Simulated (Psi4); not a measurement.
# B2PLYP/cc-pVTZ (density fitting for correlation) run of F2 (fluorine)

Aim: the vertical ionisation energy of F2 (fluorine) at B2PLYP/cc-pVTZ (density fitting for correlation), from 2 runs. 

Program for the calculation: Psi4 1.11.

1 further run of the same task is left out (set aside as unsound or not needed).

**Experimental background.**

The values below, for gaseous F₂ in its electronic ground state, are compiled in reference works and serve as a guide rather than as fine tests. The bond dissociation energy is given as 37.8 kcal/mol at 298 K [1], 156 kJ/mol [3] and 1.66 eV [2]. The last exceeds the usual zero-kelvin value of 1.60 eV by about the zero-point energy. A static calculation without spin–orbit coupling gives a well deeper than the zero-kelvin dissociation energy by about 0.09 eV: some 0.06 eV is zero-point energy, and 0.03 eV comes from the spin–orbit lowering of the two separated atoms. The dissociation enthalpy at 298 K lies about 0.04 eV above the zero-kelvin value.

The equilibrium bond length is 1.4119 Å from Raman spectroscopy [4], also listed as 1.41 Å [2]. An old value of 1.435 Å [5] is too long. The rotational constant, 0.89 cm⁻¹ [9], agrees with the shorter distance; the longer one would give about 0.86 cm⁻¹.

For the stretching vibration, the harmonic constant is 916.6 cm⁻¹ [2], and this is the number to set beside a harmonic calculation. An older value of 892 cm⁻¹ [8] lies near the observed fundamental, which anharmonicity places some 20 cm⁻¹ below the harmonic constant.

The first ionisation energy is 15.686 eV [2] or, rounded, 15.7 eV [6]; an old value of 15.83 eV [7] is high against the usual 15.7 eV. The electron affinity is 2.96 eV [10], an older value slightly below the usual 3.0–3.1 eV. It is to be compared with a calculation in which the anion is relaxed to its own, much longer bond length. The polarizability volume is 1.3 Å³ [11], a rounded older value.

Sources

[1] a printed reference work, on bond dissociation energies of gaseous molecules
[2] a printed reference work, on atomic polarizabilities and spectroscopic constants of diatomic molecules
[3] a printed reference work, on preparation and properties of halogen fluorides
[4] a printed reference work, on bond lengths and angles of gas-phase inorganic molecules
[5] a printed reference work, on semiempirical orbital calculations compared with observed diatomic molecules
[6] a printed reference work, on Hartree-Fock wave functions of diatomic molecules
[7] a printed reference work, on ionisation energies of atoms and small molecules
[8] a printed reference work, on real-space finite-difference calculations of diatomic molecules
[9] a printed reference work, on rotational energy levels and spectroscopy of linear molecules
[10] a printed reference work, on molecular dipole moments, polarizabilities and electron affinities
[11] a printed reference work, on intermolecular forces, dipole moments and molecular polarizabilities

This is context; the session makes no direct comparison.

### Step 1. The molecule

F2 has 2 atoms, charge 0, and is taken as a singlet. As SMILES, `FF`. The shape is that of a PBE0-D4/def2-TZVP optimisation.

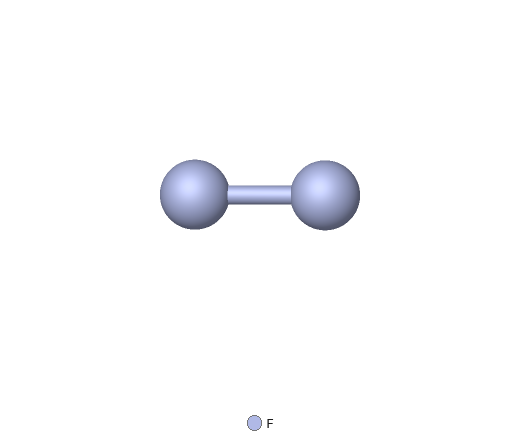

Viewed from a chosen angle; fluorine light blue.

### Step 2. The energy at B2PLYP/cc-pVTZ (density fitting for correlation)

input.json reads:

```json
{
 "schema_name": "qcschema_input",
 "schema_version": 1,
 "molecule": {
  "schema_name": "qcschema_molecule",
  "schema_version": 2,
  "symbols": ["F", "F"],
  "geometry": [-1.10341108, 0.40137783, -0.55746921, 1.10341108, -0.40137783, 0.55746921],
  "molecular_charge": 0,
  "molecular_multiplicity": 1,
  "fix_symmetry": "c1",
  "fix_com": true,
  "fix_orientation": true
 },
 "driver": "energy",
 "model": {
  "method": "b2plyp",
  "basis": "cc-pVTZ"
 },
 "keywords": {
  "puream": true,
  "e_convergence": 1e-09,
  "d_convergence": 1e-08,
  "scf_type": "pk",
  "dft_radial_points": 99,
  "dft_spherical_points": 590,
  "num_frozen_docc": 2
 }
}
```

The run is started by

```sh
$ psi4 --qcschema input.json -n 1 --memory 1600MB
```

stdout:

```text
[...]
  Running in c1 symmetry.
[...]
  Nuclear repulsion =   31.159450805153512
[...]
  Multiplicity = 1
[...]
  Nalpha       = 9
  Nbeta        = 9
[...]
    Number of basis functions: 60
[...]
   @RKS iter   1:  -199.30103726671808   -3.76316e-01   3.86879e-03 DIIS/ADIIS
[...]
   @RKS iter   8:  -199.31466100561312   -5.96856e-13   7.42988e-10 DIIS
[...]
    Orbital Energies [Eh]
    ---------------------
    Doubly Occupied:
       1A    -25.474263     2A    -25.474126     3A     -1.540872
       4A     -1.262314     5A     -0.675568     6A     -0.661335
       7A     -0.661335     8A     -0.512045     9A     -0.512045
[...]
  @RKS Final Energy:  -199.31466100561312
   => Energetics <=
    Nuclear Repulsion Energy =             31.1594508051535115
    One-Electron Energy =                -340.2512781195152911
    Two-Electron Energy =                 119.7226785730415344
    DFT Exchange-Correlation Energy =      -9.9455122642928249
    Empirical Dispersion Energy =           0.0000000000000000
    VV10 Nonlocal Energy =                  0.0000000000000000
    Total Energy =                       -199.3146610056130896
[...]
 Multipole Moments:
 ------------------------------------------------------------------------------------
     Multipole            Electronic (a.u.)      Nuclear  (a.u.)        Total (a.u.)
 ------------------------------------------------------------------------------------
 L = 1.  Multiply by 2.5417464519 to convert [e a0] to [Debye]
 Dipole X            :          0.0000000            0.0000000            0.0000000
 Dipole Y            :         -0.0000000            0.0000000           -0.0000000
 Dipole Z            :          0.0000000            0.0000000            0.0000000
 Magnitude           :                                                    0.0000000
[...]
```

The result, in JSON:

```text
{
 "driver": "energy",
 "model": {
  "method": "b2plyp",
  "basis": "cc-pVTZ"
 },
 "success": true,
 "return_result": -199.48126834292722,
 "properties": {
  "calcinfo_nbasis": 60,
  "calcinfo_nmo": 60,
  "calcinfo_nalpha": 9,
  "calcinfo_nbeta": 9,
  "calcinfo_natom": 2,
  "nuclear_repulsion_energy": 31.15945080515351,
  "return_energy": -199.48126834292722,
  "scf_one_electron_energy": -340.2512781195153,
  "scf_two_electron_energy": 119.72267857304153,
  "scf_xc_energy": -9.945512264292825,
  "scf_dipole_moment": [7.035483307049617e-13, -2.596811654598241e-13, 3.601563491884008e-13],
  "scf_total_energy": -199.31466100561312,
  "scf_iterations": 8
 }
}
```

Wall time 2.9 s (1 thread of Intel Xeon 6975P-C (Granite Rapids), shared host); peak memory 0.43 GiB.

### Step 3. The doublet cation

f2.in reads:

```
memory 1.6 GB

molecule geom {
  1 2
  F     -0.583900     0.212400    -0.295000
  F      0.583900    -0.212400     0.295000
  symmetry c1
}

set {
  basis cc-pVTZ
  reference uks
  puream true
  e_convergence 1e-09
  d_convergence 1e-08
  scf_type pk
  dft_radial_points 99
  dft_spherical_points 590
  num_frozen_docc 2
  maxiter 200
}

energy_value, wavefunction = energy("b2plyp", return_wfn=True)
print_variables()
```

The run is started by

```sh
$ psi4 -n 1 f2.in f2.out
```

f2.out:

```text
[...]
  Running in c1 symmetry.
[...]
  Nuclear repulsion =   31.159450748216873
[...]
  Multiplicity = 2
[...]
  Nalpha       = 9
  Nbeta        = 8
[...]
    Number of basis functions: 60
[...]
   @UKS iter   1:  -198.63936147662159    2.85360e-01   8.73549e-03 DIIS/ADIIS
[...]
   @UKS iter  10:  -198.73073327968814   -4.54747e-13   9.45485e-10 DIIS
[...]
   @S^2 Observed:                7.576963624E-01
[...]
    Orbital Energies [Eh]
    ---------------------
    Alpha Occupied:
       1A    -26.048924     2A    -26.048774     3A     -2.064002
       4A     -1.786436     5A     -1.209696     6A     -1.170959
       7A     -1.154486     8A     -1.075999     9A     -1.015693
    Alpha Virtual:
      10A     -0.528341    11A      0.327875    12A      0.342396
      13A      0.352264    14A      0.474180    15A      0.486427
      16A      0.507286    17A      0.584089    18A      1.165742
      19A      1.242503    20A      1.268522    21A      1.441967
      22A      1.442380    23A      1.691521    24A      1.691817
      25A      1.756677    26A      2.185332    27A      2.216055
[...]
  @UKS Final Energy:  -198.73073327968814
   => Energetics <=
    Nuclear Repulsion Energy =             31.1594507482168730
    One-Electron Energy =                -331.1998978508892151
    Two-Electron Energy =                 110.9962795679782488
    DFT Exchange-Correlation Energy =      -9.6865657449940556
    Empirical Dispersion Energy =           0.0000000000000000
    VV10 Nonlocal Energy =                  0.0000000000000000
    Total Energy =                       -198.7307332796881099
[...]
 Multipole Moments:
 ------------------------------------------------------------------------------------
     Multipole            Electronic (a.u.)      Nuclear  (a.u.)        Total (a.u.)
 ------------------------------------------------------------------------------------
 L = 1.  Multiply by 2.5417464519 to convert [e a0] to [Debye]
 Dipole X            :          0.0000000            0.0000000            0.0000000
 Dipole Y            :         -0.0000000            0.0000000           -0.0000000
 Dipole Z            :          0.0000000            0.0000000            0.0000000
 Magnitude           :                                                    0.0000000
[...]
```

Run time: 4.5 s. Hardware: 1 thread of Intel Xeon 6975P-C (Granite Rapids), shared host; peak memory 0.44 GiB.

### Step 4. Summary of results

At B2PLYP/cc-pVTZ (density fitting for correlation), 2 core orbitals frozen:

```
                                                                quantity          value
                                                singlet F2: total energy  -199.48127 Eh
                           singlet F2: HOMO energy (SCF part's orbitals)      -13.93 eV
                           singlet F2: LUMO energy (SCF part's orbitals)       -0.71 eV
                         singlet F2: HOMO–LUMO gap (SCF part's orbitals)       13.22 eV
                                            doublet cation: total energy  -198.91458 Eh
doublet cation: HOMO energy (SCF part's orbitals) (highest over α and β)      -26.99 eV
 doublet cation: LUMO energy (SCF part's orbitals) (lowest over α and β)      -17.90 eV
                                                    doublet cation: ⟨S²⟩          0.758
                      vertical ionisation energy (to the doublet cation)      15.420 eV
```

**Reading.** Removing an electron at fixed nuclei costs 15.42 eV (1488 kJ/mol). The negative HOMO energy of the first species, 13.93 eV, lies 1.49 eV below that difference.
